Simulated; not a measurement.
# UHSE06/3-21G run of HS (SMILES [SH])

Aim: the energy change on altering one bond length of HS at UHSE06/3-21G, from 2 runs. 

The results are computed with an electronic-structure code.

55 further runs of the same task are left out: 2 that didn't finish, 53 set aside as unsound or not needed.

**What is known from experiment.**

HS is a diatomic radical with a single S–H σ bond and an unpaired electron in a π orbital that is essentially a sulfur 3p lone-pair orbital. All values here are taken from reference works.

The ground-state bond length is 1.341 Å [9], in line with the usual equilibrium distance. The harmonic frequency of the same state is 2697.0 cm⁻¹ [9]; this is an older value, and later measurements run from about the same figure to some 15 cm⁻¹ above it. The bond dissociation energy D₀ is given as 3.53 eV [8], which is low against the usual value of about 3.6 eV. As a D₀, it is smaller than the well depth of a calculated potential curve by the zero-point energy, about 0.17 eV.

The bond is only weakly polar, with a dipole moment of 0.758 D [7].

Removing an electron from the π shell takes 10.4219 ± 0.0004 eV [4]. Adding one fills that shell and gives closed-shell HS⁻; the electron affinity is listed as 2.319 ± 0.01 eV [5] and as 2.314 eV [6], a difference that lies within the uncertainty of the first.

For the gas-phase enthalpy of formation, the values are 143.0 ± 0.8 kJ/mol at 298 K [3], 138.5 ± 8 kJ/mol at 298 K [2] and 145 ± 20 kJ/mol [1]. They span 6.5 kJ/mol and agree within their uncertainties, the first being much the most tightly bounded.

Sources

[1] a printed reference work, on thermochemical and electrochemical data tables
[2] a printed reference work, on heats of formation of free radicals
[3] a printed reference work, on enthalpies of formation of free radicals
[4] a printed reference work, on ionisation energies of gas-phase atoms and small molecules
[5] a printed reference work, on electron affinities from negative-ion charge transfer reactions
[6] a printed reference work, on electron affinities and ionization of atoms and molecules
[7] a printed reference work, on electric dipole moments of small molecules
[8] a printed reference work, on spectroscopic constants of diatomic molecules
[9] a printed reference work, on ab initio calculations of small molecule properties

The runs below aren't set against these values.

**1. Starting point**

The species is HS (2 atoms), meant as a doublet with charge 0. As SMILES, `[SH]`. The shape is that of a GFN2-xTB optimisation.

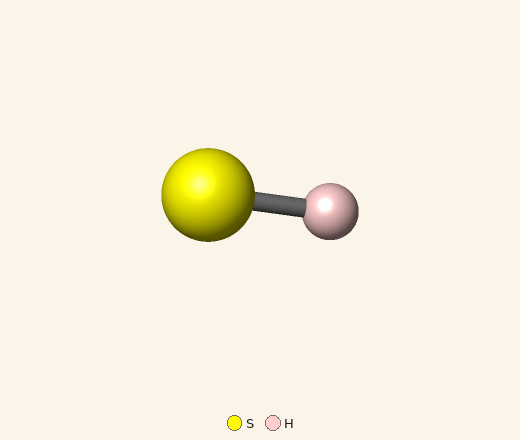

Viewed from a chosen angle; sulfur yellow, hydrogen pink.

**2. The energy at UHSE06/3-21G**

The input, molecule.yaml:

```yaml
crystal:
  periodic: [false, false, false]
  atoms:
    - {symbol: S, position_ang: [0.568010, -0.185670, 0.292090]}
    - {symbol: H, position_ang: [-0.568010, 0.185670, -0.292090]}
basis:
  gaussian:
    orbitals: 3-21G.json
magnetization:
  spin_polarized: true
  initial_magnetization: 1
hamiltonian:
  xc: {name: HSE06}
accuracy: high
```

The basis set 3-21G is read from a file made from the Basis Set Exchange's data (not shown).

Launch:

```
$ dft run molecule.yaml --threads 1 --pin off --max-ram 2610MiB --events-out events.jsonl --progress --plain --runs-dir runs
```

What it wrote:

```text
Warning: RAYON_NUM_THREADS=1 ignored (pool sized by the plan → 1); use --threads N
Functional definition: HSE06
  name "HSE06"
  parameter a = 0.25
  parameter omega = 0.11/bohr
  exchange = pbe_x - a*pbe_x_sr(omega) + a*exact_x_sr(omega)
  correlation = pbe_c
269 factors; integrals over basis functions are off by at most 3.7e-9 eV
50 factors; integrals over basis functions are off by at most 7.0e-10 eV
mean field evaluation 1: about -10792.2201 eV, gradient 4.7e0 eV
mean field evaluation 2: about -10792.2839 eV, gradient 3.9e0 eV
mean field evaluation 4: about -10792.3823 eV, gradient 1.1e-1 eV
mean field evaluation 8: about -10792.3756 eV, gradient 2.0e-3 eV
mean field evaluation 16: about -10792.3756 eV, gradient 1.6e-8 eV
mean field -10792.37560386 eV, -396.6124881069 hartree, gradient 1.6e-8 eV, S^2 0.750845; 0 other end points of the search recorded, 0 dependent functions left out
reference -10792.37560546 eV, -396.6124881656 hartree; 9, 8 occupied and 6, 7 virtual orbitals, 269 factors
Total energy: -10792.37560546 eV, -396.6124881656 hartree
```

It took 0.85 s on 1 thread of Arm Neoverse V2, shared host.

**3. The distorted shape at the same level**

The input, job.yaml:

```yaml
crystal:
  periodic: [false, false, false]
  atoms:
    - {symbol: S, position_ang: [0.852035, -0.278512, 0.438145]}
    - {symbol: H, position_ang: [-0.568010, 0.185670, -0.292090]}
basis:
  gaussian:
    orbitals: 3-21G.json
magnetization:
  spin_polarized: true
  initial_magnetization: 1
hamiltonian:
  xc: {name: HSE06}
accuracy: high
```

The basis set 3-21G is read from a file made from the Basis Set Exchange's data (not shown).

Launch:

```
$ dft run job.yaml --threads 1 --pin off --max-ram 2610MiB --events-out events.jsonl --progress --plain --runs-dir runs
```

What it wrote (excerpt; [...] marks lines left out):

```text
Warning: RAYON_NUM_THREADS=1 ignored (pool sized by the plan → 1); use --threads N
[... 6 set-up lines as earlier in the session ...]
269 factors; integrals over basis functions are off by at most 3.6e-9 eV
50 factors; integrals over basis functions are off by at most 1.5e-9 eV
mean field evaluation 1: about -10791.5938 eV, gradient 5.3e0 eV
mean field evaluation 2: about -10791.4861 eV, gradient 6.7e0 eV
mean field evaluation 4: about -10791.8522 eV, gradient 1.6e-1 eV
mean field evaluation 8: about -10791.8488 eV, gradient 5.9e-3 eV
mean field evaluation 16: about -10791.8488 eV, gradient 9.8e-8 eV
mean field -10791.84876112 eV, -396.5931269935 hartree, gradient 9.8e-8 eV, S^2 0.753520; 0 other end points of the search recorded, 0 dependent functions left out
reference -10791.84876272 eV, -396.5931270523 hartree; 9, 8 occupied and 6, 7 virtual orbitals, 269 factors
Total energy: -10791.84876272 eV, -396.5931270523 hartree
```

Wall time 0.86 s (1 thread of Arm Neoverse V2, shared host).

**4. What came out**

At UHSE06/3-21G:

```
                                                         quantity          value
                                        first shape: total energy  -396.61249 Eh
                                                first shape: ⟨S²⟩          0.751
                                    distorted shape: total energy  -396.59313 Eh
                                            distorted shape: ⟨S²⟩          0.754
energy change with the S1–H2 bond stretched from 1.330 to 1.663 Å       0.527 eV
```

In words: With the S1–H2 bond stretched from 1.330 to 1.663 Å the energy rises by 0.53 eV (12.1 kcal/mol). The first shape isn't relaxed at this level, so the change isn't measured from a minimum.
